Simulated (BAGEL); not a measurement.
# SiH3 (silyl radical): UHF/3-21G (density fitting with qzvpp-jkfit)

Aim: the energy change on altering one bond length of SiH3 (silyl radical) at UHF/3-21G (density fitting with qzvpp-jkfit), from 2 runs. 

Program for the calculation: BAGEL 1.2.2.

**Experimental background.**

The silyl radical is a pyramid of $C_{3v}$ symmetry with three Si–H bonds and an unpaired electron in a silicon orbital of mixed 3s and 3p character; the values below are compiled ones from reference works. The 3p part of that orbital appears in ESR of the radical isolated in krypton, where the $^{29}\mathrm{Si}$ anisotropic coupling constant $B$ has a magnitude of $24$ G [5]. The isotropic $^{1}\mathrm{H}$ coupling of the matrix-trapped radical is $8.1$ G [6]. In krypton the radical rotates, and the observed $g_\perp = 2.005$ and $g_\parallel = 2.007$ [5] are motional averages, not the principal values of a fixed molecule.

The pyramid inverts through a planar form, and its umbrella mode $\nu_2$ ($A_1$) lies at $727.9\ \mathrm{cm^{-1}}$ in the gas [4]. This is an anharmonic interval in a double-well potential, so a harmonic frequency computed at the pyramidal minimum should lie above it.

For the energy of the bonds, the enthalpy of formation of the gas at $298$ K is given as $205.4 \pm 13$ kJ/mol [1] and as $200.4 \pm 2.5$ kJ/mol [2], which agree within their uncertainties. The $\mathrm{H_2Si{-}H}$ dissociation energy is listed as $268$ kJ/mol [3], which is low against the usual value of about $290$ kJ/mol and is doubtful as a benchmark. Adding an electron to the half-filled orbital releases $1.406$ eV, the electron affinity [3].

Sources

[1] a printed reference work, on heats of formation of free radicals
[2] a printed reference work, on enthalpies of formation of free radicals
[3] a printed reference work, on structure and properties of AH3 type molecules
[4] a printed reference work, on vibrational frequencies of pyramidal XH3 molecules
[5] a printed reference work, on ESR of matrix-isolated Group IV hydride radicals
[6] a printed reference work, on EPR hyperfine couplings of small inorganic radicals

This is context; the session makes no direct comparison.

## Step 1: The molecule

SiH3 has 4 atoms, charge 0, and is taken as a doublet. SMILES: `[SiH3]`. Geometry: relaxed at GFN2-xTB.

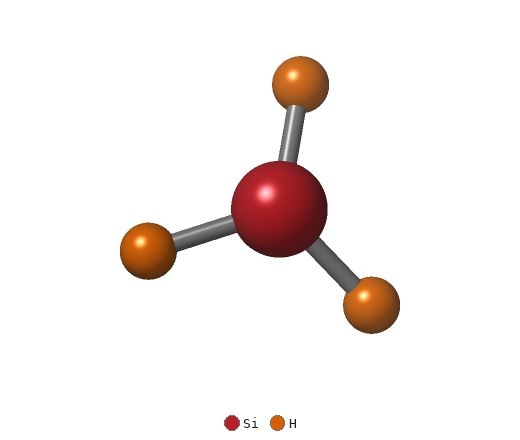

Viewed from a chosen angle; silicon red, hydrogen orange.

## Step 2: The energy at UHF/3-21G (density fitting with qzvpp-jkfit)

File job.json:

```json
{ "bagel" : [

{
  "title" : "molecule",
  "basis" : "3-21g",
  "df_basis" : "qzvpp-jkfit",
  "angstrom" : true,
  "geometry" : [
    { "atom" : "Si", "xyz" : [    0.206560,   -0.018900,   -0.115090 ] },
    { "atom" : "H", "xyz" : [    0.587110,    0.661780,    1.105640 ] },
    { "atom" : "H", "xyz" : [   -0.194960,   -1.401590,    0.043390 ] },
    { "atom" : "H", "xyz" : [   -0.598710,    0.758710,   -1.033940 ] }
  ]
},
{ "title" : "uhf", "nopen" : 1 },
{ "title" : "print", "file" : "orbitals.molden", "orbitals" : true }

]}
```

On the command line:

```bash
BAGEL_NUM_THREADS=1 BAGEL job.json > job.out
```

The log of the run:

```text
* using 1 threads per process

  ===============================================================
  ===============================================================

  *** Geometry ***

  { "atom" : "Si", "xyz" : [      0.390342,     -0.035716,     -0.217489 ] },
  { "atom" : "H", "xyz" : [      1.109477,      1.250583,      2.089357 ] },
  { "atom" : "H", "xyz" : [     -0.368421,     -2.648621,      0.081995 ] },
  { "atom" : "H", "xyz" : [     -1.131398,      1.433754,     -1.953863 ] },

  Number of auxiliary basis functions:      182

  Since a DF basis is specified, we compute 2- and 3-index integrals:
    o Being stored without compression. Storage requirement is 0.001 GB

  Number of basis functions:       19
  Number of electrons      :       17

    * METHOD: MOLECULE                             0.01

  *** Open-shell HF ***

  === Nuclear Repulsion ===
    15.9928686370

      * DIIS with orbital gradients will be used.

  === UHF iteration (3-21g) ===
      0       -289.06207075          0.02567340           0.00
      1       -289.07628846          0.00665319           0.00
      2       -289.07748867          0.00208925           0.00
      3       -289.07778604          0.00050913           0.00
      4       -289.07785741          0.00011089           0.00
      5       -289.07787329          0.00003648           0.00
      6       -289.07787787          0.00002129           0.00
      7       -289.07787932          0.00000465           0.00
      8       -289.07787933          0.00000140           0.00
      9       -289.07787934          0.00000022           0.00
     10       -289.07787934          0.00000006           0.00
     11       -289.07787934          0.00000001           0.00
    * SCF iteration converged.

    * S^2 (UHF) is 0.7576

    * Permanent dipole moment:
           (    0.008933,    -0.000849,    -0.005487) a.u.

    * METHOD: UHF                                  0.03

    * METHOD: PRINT                                0.00

  ===============================================================
```

Run time: 0.2 s. Hardware: 1 thread of AMD EPYC 9R45 (Zen 5), shared host.

## Step 3: The distorted shape at the same level

File input.json:

```json
{ "bagel": [

{
  "title": "molecule",
  "basis": "3-21g",
  "df_basis": "qzvpp-jkfit",
  "angstrom": true,
  "geometry": [
    { "atom": "Si", "xyz": [       0.327028,       0.395949,      -0.162639 ] },
    { "atom": "H", "xyz": [       0.707578,       1.076629,       1.058091 ] },
    { "atom": "H", "xyz": [      -0.194960,      -1.401590,       0.043390 ] },
    { "atom": "H", "xyz": [      -0.478242,       1.173559,      -1.081489 ] }
  ]
},

{
  "title": "uhf",
  "nopen": 1
},

{
  "title": "print",
  "file": "orbitals.molden",
  "orbitals": true
}

]}
```

On the command line:

```bash
BAGEL_NUM_THREADS=1 BAGEL input.json > input.out
```

The log of the run:

```text
* using 1 threads per process

  ===============================================================
  ===============================================================

  *** Geometry ***

  { "atom" : "Si", "xyz" : [      0.617993,      0.748235,     -0.307343 ] },
  { "atom" : "H", "xyz" : [      1.337129,      2.034534,      1.999502 ] },
  { "atom" : "H", "xyz" : [     -0.368421,     -2.648621,      0.081995 ] },
  { "atom" : "H", "xyz" : [     -0.903746,      2.217705,     -2.043718 ] },

  Number of auxiliary basis functions:      182

  Since a DF basis is specified, we compute 2- and 3-index integrals:
    o Being stored without compression. Storage requirement is 0.001 GB

  Number of basis functions:       19
  Number of electrons      :       17

    * METHOD: MOLECULE                             0.01

  *** Open-shell HF ***

  === Nuclear Repulsion ===
    14.7548254796

      * DIIS with orbital gradients will be used.

  === UHF iteration (3-21g) ===
      0       -289.02866077          0.02478559           0.00
      1       -289.04353061          0.00717944           0.00
      2       -289.04496628          0.00243507           0.00
      3       -289.04537811          0.00064126           0.00
      4       -289.04551522          0.00026409           0.00
      5       -289.04561188          0.00016307           0.00
      6       -289.04571990          0.00009083           0.00
      7       -289.04575934          0.00005114           0.00
      8       -289.04576483          0.00003622           0.00
      9       -289.04576715          0.00000769           0.00
     10       -289.04576718          0.00000211           0.00
     11       -289.04576719          0.00000089           0.00
     12       -289.04576719          0.00000035           0.00
     13       -289.04576719          0.00000006           0.00
     14       -289.04576719          0.00000003           0.00
     15       -289.04576719          0.00000001           0.00
     16       -289.04576719          0.00000000           0.00
    * SCF iteration converged.

    * S^2 (UHF) is 0.7681

    * Permanent dipole moment:
           (   -0.053651,    -0.231882,     0.018658) a.u.

    * METHOD: UHF                                  0.03

    * METHOD: PRINT                                0.00

  ===============================================================
```

It took 0.22 s on 1 thread of AMD EPYC 9R45 (Zen 5), shared host.

## Step 4: Outcome

Level: UHF/3-21G (density fitting with qzvpp-jkfit).

| quantity | value |
| --- | --- |
| first shape: total energy | -289.07788 Eh |
| first shape: dipole moment | 0.03 D |
| first shape: ⟨S²⟩ | 0.758 |
| distorted shape: total energy | -289.04577 Eh |
| distorted shape: dipole moment | 0.61 D |
| distorted shape: ⟨S²⟩ | 0.768 |
| energy change with the Si1–H3 bond stretched from 1.449 to 1.883 Å | 0.874 eV |

In words: With the Si1–H3 bond stretched from 1.449 to 1.883 Å the energy rises by 0.87 eV (84.3 kJ/mol). The first shape isn't relaxed at this level, so the change isn't measured from a minimum.
